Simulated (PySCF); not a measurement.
# quartet PO: levels of theory compared

We compute a comparison of 4 runs (UHF/STO-3G, UHF/3-21G, UB3LYP/6-31G*, USCS-MP2/cc-pVTZ) of quartet PO. The job is set up through a Python script.

Program for the calculation: PySCF 2.14.0.

1 further run of the same task is left out (set aside as unsound or not needed).

**Experimental background.**

Q: How long is the bond?
A: Ultraviolet spectroscopy gives an equilibrium length $r_e = 1.4759$ Å [6]. An older compiled distance is $147.4$ pm [5]. Another old value, $1.449$ Å [4], is too short: it disagrees with the rotational constant below, whereas $1.4759$ Å fits it.

Q: What is the rotational constant?
A: For $^{31}\mathrm{P}^{16}\mathrm{O}$ in its $X\,^2\Pi$ ground state, the compiled $B_e$ is $0.7337$ cm$^{-1}$ [1].

Q: How far is the ground state split?
A: The two components of $X\,^2\Pi$ lie $223.8$ cm$^{-1}$ apart, an old value read from the heads of electronic bands [8].

Q: How strongly does PO bind an electron?
A: Compiled electron affinities of the neutral radical are $1.092$ eV [3] and $1.11$ eV [2], the latter being the older value. Spin-orbit coupling lowers neutral PO by half the doublet splitting, so a calculation without it overestimates the affinity by roughly $0.01$ eV on this account.

Q: How strong is the bond?
A: The compiled bond energy is $141$ kcal/mol [7]. Zero-point vibration takes up roughly $2$ kcal/mol of the well depth, so a static calculation should give a larger figure than a dissociation energy counted from the lowest vibrational level.

Sources

[1] a printed reference work, on spectroscopic constants of diatomic molecules
[2] a printed reference work, on molecular dipole moments, polarizabilities and electron affinities
[3] a printed reference work, on electron affinities of atoms and small molecules
[4] a printed reference work, on dissociation energies and lengths of chemical bonds
[5] a printed reference work, on bond energies and lengths of gaseous monoxides
[6] a printed reference work, on gas-phase molecular structures of inorganic molecules
[7] a printed reference work, on lone pairs, electronegativity and diatomic bond energies
[8] a printed reference work, on spectroscopic constants of diatomic molecules

The runs below aren't set against these values.

### 1 The system as given

The species is PO (2 atoms), meant as a quartet with charge 0. SMILES of the parent species: `O=[P]`. The shape is that of a GFN2-xTB optimisation. That shape belongs to the parent species and isn't relaxed for this state.

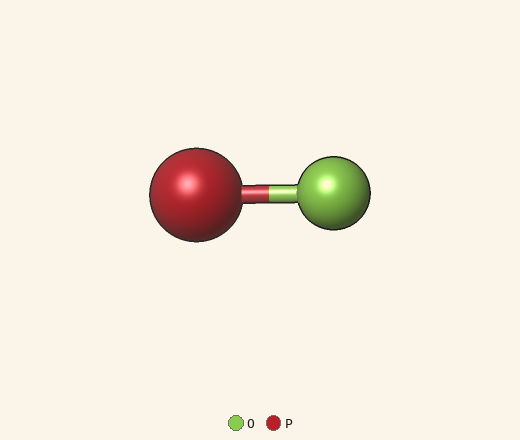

The structure, seen from a chosen angle (oxygen green, phosphorus red).

### 2 A single-point energy at UHF/STO-3G (run 1)

calc.py reads:

```python
from pyscf import gto, scf

molecule = gto.M(
    atom='''
O    0.000000   0.000000   0.000000
P    0.000000   0.000000   1.455090
''',
    spin=3,
    basis='sto-3g',
    charge=0,
    verbose=3,
    max_memory=1860,
)

hf = scf.UHF(molecule)
hf.conv_tol = 1e-10
hf.kernel()
if not hf.converged:
    hf = hf.newton().run(hf.mo_coeff, hf.mo_occ)

energy = hf.e_tot
print('Final energy', energy)
```

Run with:

```bash
OMP_NUM_THREADS=1 python calc.py
```

Standard output:

```text
WARN: HOMO 0.00581119990231057 >= LUMO -0.393087013493724

converged SCF energy = -410.552100007357  <S^2> = 3.7524848  2S+1 = 4.0012422
Final energy -410.55210000735735
```

It took 0.54 s on 1 thread of Arm Neoverse V2, shared host; peak memory 0.098 GiB.

### 3 The energy at UHF/3-21G (run 2)

run.py reads:

```python
from pyscf import gto

mol = gto.Mole()
mol.atom = '''
O      0.000000     0.000000     0.000000
P      0.000000     0.000000     2.749722
'''
mol.unit = 'bohr'
mol.verbose = 3
mol.spin = 3
mol.basis = '3-21g'
mol.charge = 0
mol.max_memory = 1860
mol.build()

calc0 = mol.UHF()
calc0.conv_tol = 1e-10
calc0.kernel()
if not calc0.converged:
    calc0 = calc0.newton().run(calc0.mo_coeff, calc0.mo_occ)

energy = calc0.e_tot
print('E = %.10f Eh' % energy)
```

Run with:

```bash
OMP_NUM_THREADS=1 python run.py
```

Standard output:

```text
WARN: HOMO -0.0886594165873024 >= LUMO -0.436463193935854

converged SCF energy = -413.263448842118  <S^2> = 3.7595353  2S+1 = 4.0047648
E = -413.2634488421 Eh
```

Wall time 0.64 s (1 thread of Arm Neoverse V2, shared host); peak memory 0.12 GiB.

Run 3 isn't shown in full; the table further down has it.

### 4 The energy at USCS-MP2/cc-pVTZ (run 4)

start.xyz reads:

```xyz
2

O      0.000000     0.000000     0.000000
P      0.000000     0.000000     1.455090
```

input.py reads:

```python
from pyscf import gto, mp

system = gto.M(
    atom='start.xyz',
    basis='cc-pvtz',
    verbose=4,
    charge=0,
    spin=3,
    max_memory=1860,
)

mf = system.UHF()
mf.conv_tol = 1e-10
mf.kernel()
if not mf.converged:
    mf = mf.newton().run(mf.mo_coeff, mf.mo_occ)

pt = mp.MP2(mf, frozen=6).run()
energy = mf.e_tot + 1.2 * pt.e_corr_os + pt.e_corr_ss / 3
print('Final energy', energy)
```

Run with:

```bash
OMP_NUM_THREADS=1 python input.py
```

Standard output:

```text
PySCF version 2.14.0

[INPUT] num. atoms = 2
[INPUT] num. electrons = 23
[INPUT] charge = 0
[INPUT] spin (= nelec alpha-beta = 2S) = 3
[INPUT] symmetry False subgroup None
[INPUT] Mole.unit = angstrom
[INPUT] Symbol           X                Y                Z      unit          X                Y                Z       unit  Magmom
[INPUT]  1 O      0.000000000000   0.000000000000   0.000000000000 AA    0.000000000000   0.000000000000   0.000000000000 Bohr   0.0
[INPUT]  2 P      0.000000000000   0.000000000000   1.455090000000 AA    0.000000000000   0.000000000000   2.749721586593 Bohr   0.0

nuclear repulsion = 43.6407818831825
number of shells = 18
number of NR pGTOs = 101
number of NR cGTOs = 64
basis = cc-pvtz
ecp = {}

[... 20 lines left out ...]
WARN: HOMO -0.0926835569653494 >= LUMO -0.441161338035089
[... 62 lines left out ...]
converged SCF energy = -415.490448095704  <S^2> = 3.7881221  2S+1 = 4.0190158
[... 1 line left out ...]
******** <class 'pyscf.mp.ump2.UMP2'> ********
nocc = (np.int64(7), np.int64(4)), nmo = (58, 58)
frozen orbitals 6
E(UMP2) = -415.809369025902  E_corr = -0.318920930198067
E(SCS-UMP2) = -415.793984491698  E_corr = -0.303536395994387
E_corr(same-spin) = -0.091348523357647
E_corr(oppo-spin) = -0.227572406840421
Final energy -415.7939844916982
```

Run time: 1.3 s. Hardware: 1 thread of Arm Neoverse V2, shared host; peak memory 0.14 GiB.

### 5 All runs side by side

```tsv
run	level	integration grid	frozen core orbitals	energy (Eh)	dipole moment (D) of the reference	HOMO energy (eV)	LUMO energy (eV)	wall time
1	UHF/STO-3G	–	–	-410.552100	0.79	-5.27	4.26	0.54 s
2	UHF/3-21G	–	–	-413.263449	1.14	-9.17	-1.19	0.64 s
3	UB3LYP/6-31G* (spherical functions)	5	–	-416.361056	1.58	-5.69	–	3.6 s
4	USCS-MP2/cc-pVTZ	–	6	-415.793984	2.40	-9.93	-2.47	1.3 s
```

### 6 Results

| quantity | value |
| --- | --- |
| run 4: total energy | -415.79398 Eh |
| run 4: dipole moment (Hartree–Fock density) | 2.40 D |
| run 4: HOMO energy (Hartree–Fock orbitals) (highest over α and β) | -9.93 eV |
| run 4: LUMO energy (Hartree–Fock orbitals) (lowest over α and β) | -2.47 eV |
| run 4: correlation energy (6 core orbitals frozen) | -303.5 mEh |
| run 4: ⟨S²⟩ of the reference determinant | 3.788 |

What this shows: Over runs 1, 2, 3 the dipole moment (its size) runs from 0.79 D (UHF/STO-3G) to 1.58 D (UB3LYP/6-31G*). The two ends differ in method and basis. In run 1 the basis is minimal, so the values are rough. All runs together took 6.1 s, the longest 3.6 s.
